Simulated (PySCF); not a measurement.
# GeF2: relativistic core levels, NMR shieldings, spin-spin couplings

What do calculations give for the relativistic core levels, NMR shieldings, spin-spin couplings of GeF2 (`[F][Ge][F]`)?

Programs: PySCF 2.14.0, with routines of our own; each step states its level. All values are computed. Atoms count from 0.

**What is known from experiment.**

Gas-phase and matrix data for the germanium difluoride molecule, GeF₂

All values here are compiled in reference works and describe the single GeF₂ molecule, not the solid difluoride. The structure is the best established part. Microwave spectroscopy of the gas gives an equilibrium Ge–F bond length of 1.7321 Å [3] and an equilibrium F–Ge–F angle of 97.17° [3] or 97.15° [4]. Being equilibrium parameters, they can be set directly beside a computed energy minimum. The electric dipole moment of the gas-phase molecule is 2.61 D [2].

The electronic origin T₀₀ of the lowest-lying ³B₁ state, measured from the ¹A₁ ground state by electronic spectroscopy of the gas, is 30582.7 cm⁻¹ [5]. It connects the vibrational ground levels of the two states and is neither a vertical excitation energy nor a difference between potential minima.

For the molecule held in a matrix, two sets of stretching wavenumbers are compiled. One places the symmetric stretch ν₁ at 692 cm⁻¹ and the antisymmetric stretch ν₃ at 663 cm⁻¹ [6]; the other has 685 and 655 cm⁻¹ [7]. The sets differ by 7 to 8 cm⁻¹, but in both the symmetric stretch is the higher of the two. The bend ν₂ is given as 263 cm⁻¹ [7], a value that may come from gas-phase work rather than from a matrix. Anharmonicity lowers the observed stretching fundamentals by roughly 1% relative to computed harmonic wavenumbers.

The enthalpy of formation of the gas from the elements at 298 K is −574 ± 20 kJ/mol [1]. An uncertainty of that size, about 0.2 eV per molecule, allows only a coarse check on computed energies.

Sources

[1] a printed reference work, on enthalpies of formation of free radicals
[2] a printed reference work, on electric dipole moments of small molecules
[3] a printed reference work, on gas-phase molecular structures, bond lengths and angles
[4] a printed reference work, on gas-phase structures of small inorganic molecules
[5] a printed reference work, on spectroscopy of triatomic heavy carbene analogs
[6] a printed reference work, on vibrational frequencies of triatomic metal halide molecules
[7] a printed reference work, on vibrational frequencies of triatomic metal halides

This is context; the session makes no direct comparison.

## (1) The system as given

3 atoms, charge 0, multiplicity 1; geometry from: GFN2-xTB.

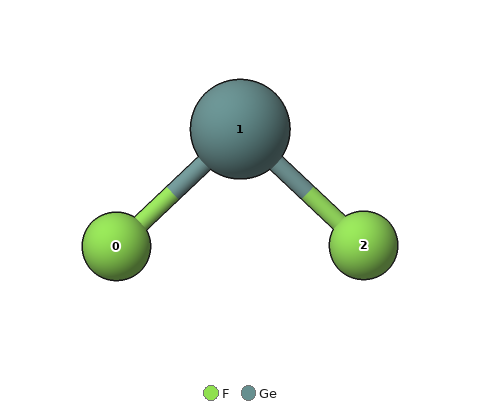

The starting geometry (fluorine green, germanium teal).

## (2) Geometry optimisation at PBE0-D3(BJ)/def2-SVP

What the job is given:

```
{"job": {"xc": "PBE0", "basis": "def2-SVP", "d3": "d3bj", "grid": 1, "maxiter": 30, "shake": 0.01, "kind": "geom"}, "charge": 0, "multiplicity": 1}
F     -1.295580    -0.439540     0.002540
Ge    -0.005420     0.807820    -0.015210
F      1.307020    -0.403220    -0.006510
```

Started as:

```sh
$ OMP_NUM_THREADS=1 python heavy_run.py task.json out
```

One launch serves the whole session: the jobs run in the order shown.

Log:

```text
step   0  E = -2275.88711496  max force = 0.035295
step   1  E = -2275.87947713  max force = 0.065943
step   2  E = -2275.88899130  max force = 0.007786
step   3  E = -2275.88940259  max force = 0.001293
step   4  E = -2275.88941108  max force = 0.000108
optimisation converged
```

Run time: 8.5 s. Hardware: 1 thread of Arm Neoverse N1, shared host; peak memory 0.28 GiB.

Relaxation path: (the energy doesn't fall at every step)

```csv
step,energy from step 0 (eV),largest force component (eV/Å)
0,0.0000,1.8149
1,0.2078,3.3909
2,-0.0511,0.4004
3,-0.0622,0.0665
4,-0.0625,0.0056
```

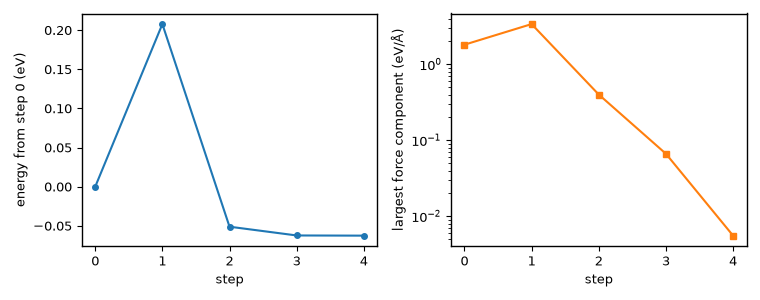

Energy and largest force along the relaxation.

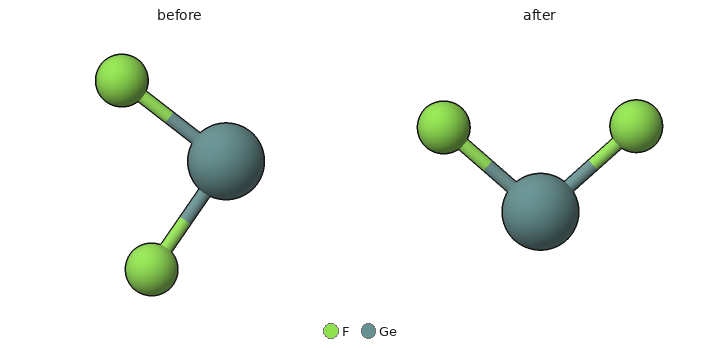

The geometry before (left) and after (right).

Close pairs (by a distance rule), those that changed most:

```csv
bond,before (Å),after (Å),change (Å)
F0–Ge1,1.795,1.747,-0.048
Ge1–F2,1.786,1.747,-0.038
```

Final coordinates:

```csv
atom,x (Å),y (Å),z (Å)
F0,-0.20073,1.33837,-0.02979
Ge1,0.76547,-0.11668,-0.00717
F2,-0.55863,-1.25660,0.01777
```

```csv
at the end point,value
point group (found at 0.08 Å tolerance),C2v
"rotational constants (GHz, main isotopes)","15.071, 7.751, 5.118"
dipole moment (D),2.34
```

## (3) Relativistic core levels: PBE/def2-SVP Ge:x2c-SV(P)all, spin–orbit

What the job is given:

```
{"job": {"kind": "hxps", "xc": "PBE", "basis": {"default": "def2-SVP", "Ge": "x2c-SV(P)all"}, "rel": "so", "holes": [[1, "3d"]]}, "charge": 0, "multiplicity": 1}
F     -0.192703     1.284839    -0.028601
Ge     0.734851    -0.112010    -0.006879
F     -0.536283    -1.206338     0.017063
```

Method: PBE/def2-SVP Ge:x2c-SV(P)all core ionisation, delta-SCF with one localised hole, X2C with spin-orbit coupling, screened-nuclear two-electron part, Gaussian nuclei, gas phase.

Log:

```text
spin-free SCF
coarse grid: 18016 points
cycle   1  E = -2297.5574621500  dE =  2.945e-01  |g| = 1.067e+00  |ddm| = 1.693e+00
cycle   2  E = -2296.2800526943  dE =  1.277e+00  |g| = 2.850e+00  |ddm| = 2.455e+00
cycle   3  E = -2297.7269030502  dE = -1.447e+00  |g| = 2.293e-01  |ddm| = 1.929e+00
cycle   4  E = -2297.7345688689  dE = -7.666e-03  |g| = 1.059e-01  |ddm| = 2.299e-01
cycle   5  E = -2297.7358186330  dE = -1.250e-03  |g| = 1.934e-02  |ddm| = 6.266e-02
cycle   6  E = -2297.7359110098  dE = -9.238e-05  |g| = 7.302e-03  |ddm| = 2.466e-02
cycle   7  E = -2297.7359202089  dE = -9.199e-06  |g| = 1.814e-03  |ddm| = 5.256e-03
final grid: 36248 points
cycle   8  E = -2297.7358597712  dE =  2.484e-06  |g| = 4.238e-03  |ddm| = 3.854e-03
cycle   9  E = -2297.7358445060  dE =  1.527e-05  |g| = 1.019e-02  |ddm| = 9.114e-03
cycle  10  E = -2297.7358628626  dE = -1.836e-05  |g| = 5.732e-04  |ddm| = 6.594e-03
cycle  11  E = -2297.7358629171  dE = -5.449e-08  |g| = 1.085e-04  |ddm| = 4.037e-04
cycle  12  E = -2297.7358629190  dE = -1.916e-09  |g| = 1.562e-05  |ddm| = 8.195e-05
converged SCF energy = -2297.7358629190
two-component SCF
cycle   1  E = -2297.7016130167  dE = -2.298e+03  |FDS-SDF| = 2.497e-01
cycle   2  E = -2297.7033446625  dE = -1.732e-03  |FDS-SDF| = 1.412e-03
cycle   3  E = -2297.7033444506  dE =  2.119e-07  |FDS-SDF| = 1.946e-03
cycle   4  E = -2297.7033448120  dE = -3.615e-07  |FDS-SDF| = 3.780e-04
cycle   5  E = -2297.7033448369  dE = -2.490e-08  |FDS-SDF| = 1.602e-05
converged, E = -2297.7033448369

Field gradients (au) and densities at the nuclei (bohr^-3)
atom        Vxx        Vyy        Vzz        centre      nuclear mean
  0 F      0.0171     0.7676    -0.7847        402.781        402.781
  1 Ge    -0.1649    -2.3097     2.4746      25935.120      25930.969
  2 F      0.0166     0.7682    -0.7848        402.781        402.780
without picture change
  1 Ge                           2.5318                     33787.546

Core orbital energies (eV)
atom   shell        mean    spread
  1 Ge 1s       -10949.568   0.000
  1 Ge 2s        -1371.714   0.000
  1 Ge 3s         -168.891   0.000
  1 Ge 2p1/2     -1219.647   0.000
  1 Ge 2p3/2     -1189.001   0.049
  1 Ge 3p1/2      -118.898   0.000
  1 Ge 3p3/2      -114.724   0.130
  1 Ge 3d3/2       -30.312   0.076
  1 Ge 3d5/2       -29.750   0.162

hole in 3d5/2 of atom 1
cycle   1  E = -2296.0067907292  dE = -2.296e+03  |FDS-SDF| = 1.437e+00
cycle   2  E = -2295.8339330924  dE =  1.729e-01  |FDS-SDF| = 1.662e+00
cycle   3  E = -2296.0990011501  dE = -2.651e-01  |FDS-SDF| = 9.037e-01
cycle   4  E = -2296.2491236670  dE = -1.501e-01  |FDS-SDF| = 1.520e-02
cycle   5  E = -2296.2491614528  dE = -3.779e-05  |FDS-SDF| = 1.520e-02
cycle   6  E = -2296.2492183873  dE = -5.693e-05  |FDS-SDF| = 2.268e-03
cycle   7  E = -2296.2492181369  dE =  2.504e-07  |FDS-SDF| = 2.413e-03
cycle   8  E = -2296.2492180593  dE =  7.759e-08  |FDS-SDF| = 9.046e-04
cycle   9  E = -2296.2492117689  dE =  6.290e-06  |FDS-SDF| = 1.224e-03
cycle  10  E = -2296.2492273137  dE = -1.554e-05  |FDS-SDF| = 1.406e-04
cycle  11  E = -2296.2492285549  dE = -1.241e-06  |FDS-SDF| = 1.198e-04
cycle  12  E = -2296.2492290083  dE = -4.534e-07  |FDS-SDF| = 1.276e-04
cycle  13  E = -2296.2492296655  dE = -6.571e-07  |FDS-SDF| = 1.640e-04
cycle  14  E = -2296.2492298333  dE = -1.678e-07  |FDS-SDF| = 1.911e-04
cycle  15  E = -2296.2492299089  dE = -7.567e-08  |FDS-SDF| = 2.044e-04
converged, E = -2296.2492299089

Core binding energies (eV)
atom   line    delta-SCF   -orbital   splitting
  1 Ge 3d5/2      39.615      29.75     0.562
```

Wall time 6.6 s (1 thread of Arm Neoverse N1, shared host); peak memory 0.3 GiB.

All coordinates were scaled by 0.96, so these values belong to a distorted geometry and are kept out of the summary.

## (4) NMR shieldings: B3LYP/pcJ-1 Ge:dyall-v2z (speed of light times 0.7; max_cycle 89), spin–orbit

What the job is given:

```
{"job": {"kind": "hnmr", "xc": "B3LYP", "basis": {"default": "pcJ-1", "Ge": "dyall-v2z"}, "rel": "so", "c_scale": 0.7, "scf": {"max_cycle": 89}}, "charge": 0, "multiplicity": 1}
F     -0.200732     1.338374    -0.029793
Ge     0.765470    -0.116677    -0.007166
F     -0.558628    -1.256602     0.017774
```

Level: B3LYP/pcJ-1 Ge:dyall-v2z GIAO NMR shielding, X2C with spin-orbit coupling, screened-nuclear two-electron part, Gaussian nuclei, gas phase.

Log:

```text
spin-free SCF
final grid: 36248 points
cycle   1  E = -2322.7902001965  dE = -2.996e+00  |g| = 1.841e+00  |ddm| = 1.434e+00
cycle   2  E = -2322.1823416066  dE =  6.079e-01  |g| = 2.147e+00  |ddm| = 1.539e+00
cycle   3  E = -2322.8286000195  dE = -6.463e-01  |g| = 9.168e-01  |ddm| = 1.426e+00
cycle   4  E = -2322.9439027631  dE = -1.153e-01  |g| = 1.795e-01  |ddm| = 3.748e-01
cycle   5  E = -2322.9458839539  dE = -1.981e-03  |g| = 6.620e-02  |ddm| = 6.110e-02
cycle   6  E = -2322.9460767221  dE = -1.928e-04  |g| = 1.161e-02  |ddm| = 2.871e-02
cycle   7  E = -2322.9460984036  dE = -2.168e-05  |g| = 1.280e-03  |ddm| = 9.832e-03
cycle   8  E = -2322.9460985260  dE = -1.224e-07  |g| = 7.489e-04  |ddm| = 8.571e-04
cycle   9  E = -2322.9460986048  dE = -7.875e-08  |g| = 1.932e-04  |ddm| = 4.112e-04
cycle  10  E = -2322.9460986107  dE = -5.885e-09  |g| = 1.497e-05  |ddm| = 1.076e-04
converged SCF energy = -2322.9460986107
two-component SCF
cycle   1  E = -2322.8026224590  dE = -2.323e+03  |FDS-SDF| = 2.625e+01
cycle   2  E = -2323.1347808777  dE = -3.322e-01  |FDS-SDF| = 1.230e-01
cycle   3  E = -2323.1349695377  dE = -1.887e-04  |FDS-SDF| = 6.516e-03
cycle   4  E = -2323.1349733080  dE = -3.770e-06  |FDS-SDF| = 7.085e-03
cycle   5  E = -2323.1349760507  dE = -2.743e-06  |FDS-SDF| = 1.104e-03
cycle   6  E = -2323.1349763426  dE = -2.919e-07  |FDS-SDF| = 6.275e-04
cycle   7  E = -2323.1349764242  dE = -8.162e-08  |FDS-SDF| = 1.522e-04
cycle   8  E = -2323.1349764355  dE = -1.131e-08  |FDS-SDF| = 1.859e-05
converged, E = -2323.1349764355

Field gradients (au) and densities at the nuclei (bohr^-3)
atom        Vxx        Vyy        Vzz        centre      nuclear mean
  0 F     -0.1223    -0.8776     0.9999        454.769        454.757
  1 Ge    -0.4842    -2.6011     3.0853      39138.425      39083.979
  2 F     -0.1231    -0.8779     1.0010        454.770        454.758
without picture change
  1 Ge                           3.2455                     74913.271

Core orbital energies (eV)
atom   shell        mean    spread
  1 Ge 1s       -11160.076   0.000
  1 Ge 2s        -1425.838   0.000
  1 Ge 3s         -182.168   0.000
  1 Ge 2p1/2     -1265.875   0.000
  1 Ge 2p3/2     -1199.029   0.046
  1 Ge 3p1/2      -129.458   0.000
  1 Ge 3p3/2      -120.265   0.119
  1 Ge 3d3/2       -33.289   0.108
  1 Ge 3d5/2       -32.116   0.161

Shielding tensors (ppm)
atom      isotropic    diamagn.    paramagn.     s11        s22        s33       span
  0 F        82.64      470.77     -388.12    -279.14     166.20     360.87     640.01
  1 Ge     1645.66     2563.41     -917.74    1205.60    1567.47    2163.92     958.32
  2 F        82.52      470.76     -388.24    -279.46     166.10     360.93     640.39
```

Wall time 37 s (1 thread of Arm Neoverse N1, shared host); peak memory 0.75 GiB.

These settings were drawn to be risky (speed of light times 0.7; max cycle 89); the run ended normally, but its values are left out of the summary.

[end of part 1 of 2]
